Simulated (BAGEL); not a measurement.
**SiH3Br (SMILES [SiH3]Br) at HF/def2-TZVP (density fitting with cc-pvqz-jkfit)**

Aim: the vertical ionisation energy of SiH3Br at HF/def2-TZVP (density fitting with cc-pvqz-jkfit), from 2 runs. 

The calculation is run with BAGEL 1.2.2.

12 further runs of the same task are left out: 6 that didn't finish, 6 set aside as unsound or not needed. Runs told in other sessions of the task aren't counted.

**Experimental background.**

All values here refer to gaseous SiH₃Br and are taken from reference compilations.

Microwave spectroscopy gives the Si–Br bond length. One compilation lists 2.210 Å [4]; another lists 2.209 Å [3], an old value that is labelled as an equilibrium length but is probably an effective one. An effective length includes zero-point motion and would normally exceed the minimum-energy distance by a few thousandths of an ångström, more than the difference between the two entries.

Four of the molecule's six fundamentals, all from vibrational spectroscopy, are given here. The two Si–H stretches nearly coincide, with the symmetric ν₁ (a₁) at 2200 cm⁻¹ and the degenerate ν₄ (e) at 2196 cm⁻¹ [2]. The symmetric SiH₃ deformation ν₂ (a₁) lies at 930 cm⁻¹, and the Si–Br stretch ν₃ (a₁) at 430 cm⁻¹ [2]. These are observed transitions, not harmonic frequencies. Anharmonicity matters most for the Si–H stretches, whose harmonic wavenumbers lie higher by roughly 80 cm⁻¹, far more than the separation of ν₁ and ν₄.

Gas-phase measurement of the electric dipole moment gives a total of 1.33 ± 0.03 D [1].

Photoelectron spectroscopy of the gas gives a Si 2p binding energy of 108.0 eV [5], quoted as one energy for the 2p level as a whole.

Sources

[1] a printed reference work, on gas-phase electric dipole moments of inorganic molecules
[2] a printed reference work, on vibrational frequencies of small polyatomic molecules
[3] a printed reference work, on microwave rotational spectra and molecular bond lengths
[4] a printed reference work, on gas-phase molecular structures of inorganic molecules
[5] a printed reference work, on core-level binding energies from photoelectron spectroscopy

This is context; the session makes no direct comparison.

### 1 Starting point

SiH3Br: 5 atoms, total charge 0, spin state singlet. As SMILES, `[SiH3]Br`. The coordinates come from a PBE0-D4/def2-TZVP relaxation.

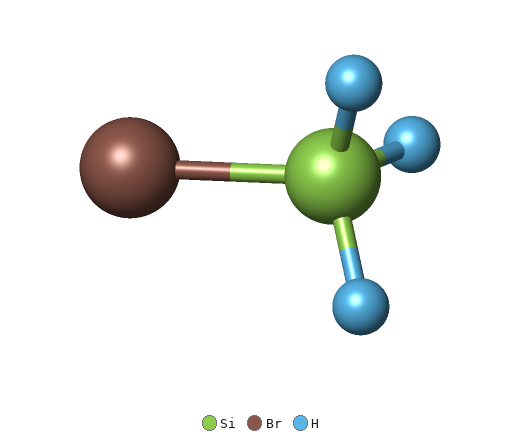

Viewed from a chosen angle; silicon green, bromine brown, hydrogen blue.

### 2 The energy at HF/def2-TZVP (density fitting with cc-pvqz-jkfit)

Contents of hf.json:

```json
{ "bagel" : [

{
  "title" : "molecule",
  "basis" : "def2-tzvp.json",
  "df_basis" : "cc-pvqz-jkfit",
  "angstrom" : true,
  "geometry" : [
    { "atom" : "Si", "xyz" : [   -0.147420,    0.056100,   -0.043220 ] },
    { "atom" : "Br", "xyz" : [    1.853020,   -0.705130,    0.543250 ] },
    { "atom" : "H", "xyz" : [   -1.064550,   -0.105170,    1.107850 ] },
    { "atom" : "H", "xyz" : [   -0.625550,   -0.731350,   -1.202270 ] },
    { "atom" : "H", "xyz" : [   -0.015510,    1.485560,   -0.405610 ] }
  ]
},
{
  "title" : "hf"
},
{
  "title" : "print",
  "file" : "orbitals.molden",
  "orbitals" : true
}

]}
```

The basis set def2-TZVP is read from a file made from the Basis Set Exchange's data (not shown).

Run with:

```sh
$ BAGEL_NUM_THREADS=1 BAGEL hf.json > hf.out
```

The log of the run:

```text
* using 1 threads per process

  ===============================================================
  ===============================================================

  *** Geometry ***

  { "atom" : "Si", "xyz" : [     -0.278583,      0.106014,     -0.081674 ] },
  { "atom" : "Br", "xyz" : [      3.501700,     -1.332503,      1.026594 ] },
  { "atom" : "H", "xyz" : [     -2.011708,     -0.198742,      2.093533 ] },
  { "atom" : "H", "xyz" : [     -1.182118,     -1.382051,     -2.271961 ] },
  { "atom" : "H", "xyz" : [     -0.029310,      2.807302,     -0.766492 ] },

  Number of auxiliary basis functions:      519

  Since a DF basis is specified, we compute 2- and 3-index integrals:
    o Being stored without compression. Storage requirement is 0.044 GB

  Number of basis functions:      103
  Number of electrons      :       52

    * METHOD: MOLECULE                             0.30

  *** RHF ***

  === Nuclear Repulsion ===
   150.8302341355

      * DIIS with orbital gradients will be used.

  === RHF iteration (def2-tzvp.json) ===
      0      -2863.11426768          0.00703947           0.12
      1      -2863.14504674          0.00240105           0.12
      2      -2863.14818922          0.00103861           0.11
      3      -2863.14874638          0.00012671           0.12
      4      -2863.14875641          0.00003447           0.11
      5      -2863.14875731          0.00000872           0.11
      6      -2863.14875736          0.00000245           0.11
      7      -2863.14875737          0.00000075           0.11
      8      -2863.14875737          0.00000023           0.11
      9      -2863.14875737          0.00000007           0.11
     10      -2863.14875737          0.00000002           0.11
     11      -2863.14875737          0.00000000           0.11
    * SCF iteration converged.

    * Permanent dipole moment:
           (    0.537658,    -0.204598,     0.157630) a.u.

    * METHOD: HF                                   1.65

    * METHOD: PRINT                                0.02

  ===============================================================
```

It took 2.1 s on 1 thread of Arm Neoverse V2, shared host; peak memory 0.15 GiB.

### 3 The doublet cation

Contents of calc.json:

```json
{ "bagel" : [

{
  "title" : "molecule",
  "basis" : "def2-tzvp.json",
  "df_basis" : "cc-pvqz-jkfit",
  "angstrom" : true,
  "geometry" : [
    { "atom" : "Si", "xyz" : [   -0.147420,    0.056100,   -0.043220 ] },
    { "atom" : "Br", "xyz" : [    1.853020,   -0.705130,    0.543250 ] },
    { "atom" : "H", "xyz" : [   -1.064550,   -0.105170,    1.107850 ] },
    { "atom" : "H", "xyz" : [   -0.625550,   -0.731350,   -1.202270 ] },
    { "atom" : "H", "xyz" : [   -0.015510,    1.485560,   -0.405610 ] }
  ]
},
{
  "title" : "uhf",
  "charge" : 1,
  "nopen" : 1
},
{
  "title" : "print",
  "file" : "orbitals.molden",
  "orbitals" : true
}

]}
```

The basis set def2-TZVP is read from a file made from the Basis Set Exchange's data (not shown).

Run with:

```sh
$ BAGEL_NUM_THREADS=1 BAGEL calc.json > calc.out
```

The log of the run:

```text
* using 1 threads per process

  ===============================================================
  ===============================================================

  *** Geometry ***

  { "atom" : "Si", "xyz" : [     -0.278583,      0.106014,     -0.081674 ] },
  { "atom" : "Br", "xyz" : [      3.501700,     -1.332503,      1.026594 ] },
  { "atom" : "H", "xyz" : [     -2.011708,     -0.198742,      2.093533 ] },
  { "atom" : "H", "xyz" : [     -1.182118,     -1.382051,     -2.271961 ] },
  { "atom" : "H", "xyz" : [     -0.029310,      2.807302,     -0.766492 ] },

  Number of auxiliary basis functions:      519

  Since a DF basis is specified, we compute 2- and 3-index integrals:
    o Being stored without compression. Storage requirement is 0.044 GB

  Number of basis functions:      103
  Number of electrons      :       52

    * METHOD: MOLECULE                             0.29

  *** Open-shell HF ***

  === Nuclear Repulsion ===
   150.8302341355

      * DIIS with orbital gradients will be used.

  === UHF iteration (def2-tzvp.json) ===
      0      -2862.68460605          0.01693824           0.23
      1      -2862.75108982          0.00655839           0.23
      2      -2862.76541062          0.00327540           0.23
      3      -2862.77118958          0.00218516           0.23
      4      -2862.77586662          0.00093272           0.23
      5      -2862.77685489          0.00039127           0.23
      6      -2862.77709952          0.00010077           0.23
      7      -2862.77716435          0.00004361           0.23
      8      -2862.77719359          0.00002881           0.23
      9      -2862.77720193          0.00001985           0.23
     10      -2862.77720600          0.00001199           0.23
     11      -2862.77720598          0.00000770           0.23
     12      -2862.77720637          0.00000428           0.23
     13      -2862.77720655          0.00000184           0.23
     14      -2862.77720656          0.00000037           0.23
     15      -2862.77720656          0.00000012           0.23
     16      -2862.77720656          0.00000006           0.23
     17      -2862.77720656          0.00000005           0.23
     18      -2862.77720656          0.00000004           0.23
     19      -2862.77720656          0.00000002           0.23
     20      -2862.77720656          0.00000001           0.23
    * SCF iteration converged.

    * S^2 (UHF) is 0.7608

    * Permanent dipole moment:
           (    0.381219,    -0.132386,     0.078539) a.u.

    * METHOD: UHF                                  5.06

    * METHOD: PRINT                                0.02

  ===============================================================
```

Run time: 5.7 s. Hardware: 1 thread of Arm Neoverse V2, shared host; peak memory 0.15 GiB.

### 4 Outcome

At HF/def2-TZVP (density fitting with cc-pvqz-jkfit):

```
                                          quantity           value
                      singlet SiH3Br: total energy  -2863.14876 Eh
                     singlet SiH3Br: dipole moment          1.52 D
                       singlet SiH3Br: HOMO energy       -11.42 eV
                       singlet SiH3Br: LUMO energy         2.84 eV
                     singlet SiH3Br: HOMO–LUMO gap        14.26 eV
                      doublet cation: total energy  -2862.77721 Eh
                              doublet cation: ⟨S²⟩           0.761
vertical ionisation energy (to the doublet cation)       10.110 eV
```

Removing an electron at fixed nuclei costs 10.11 eV (233 kcal/mol). The negative HOMO energy of the first species, 11.42 eV, lies 1.31 eV above that difference.
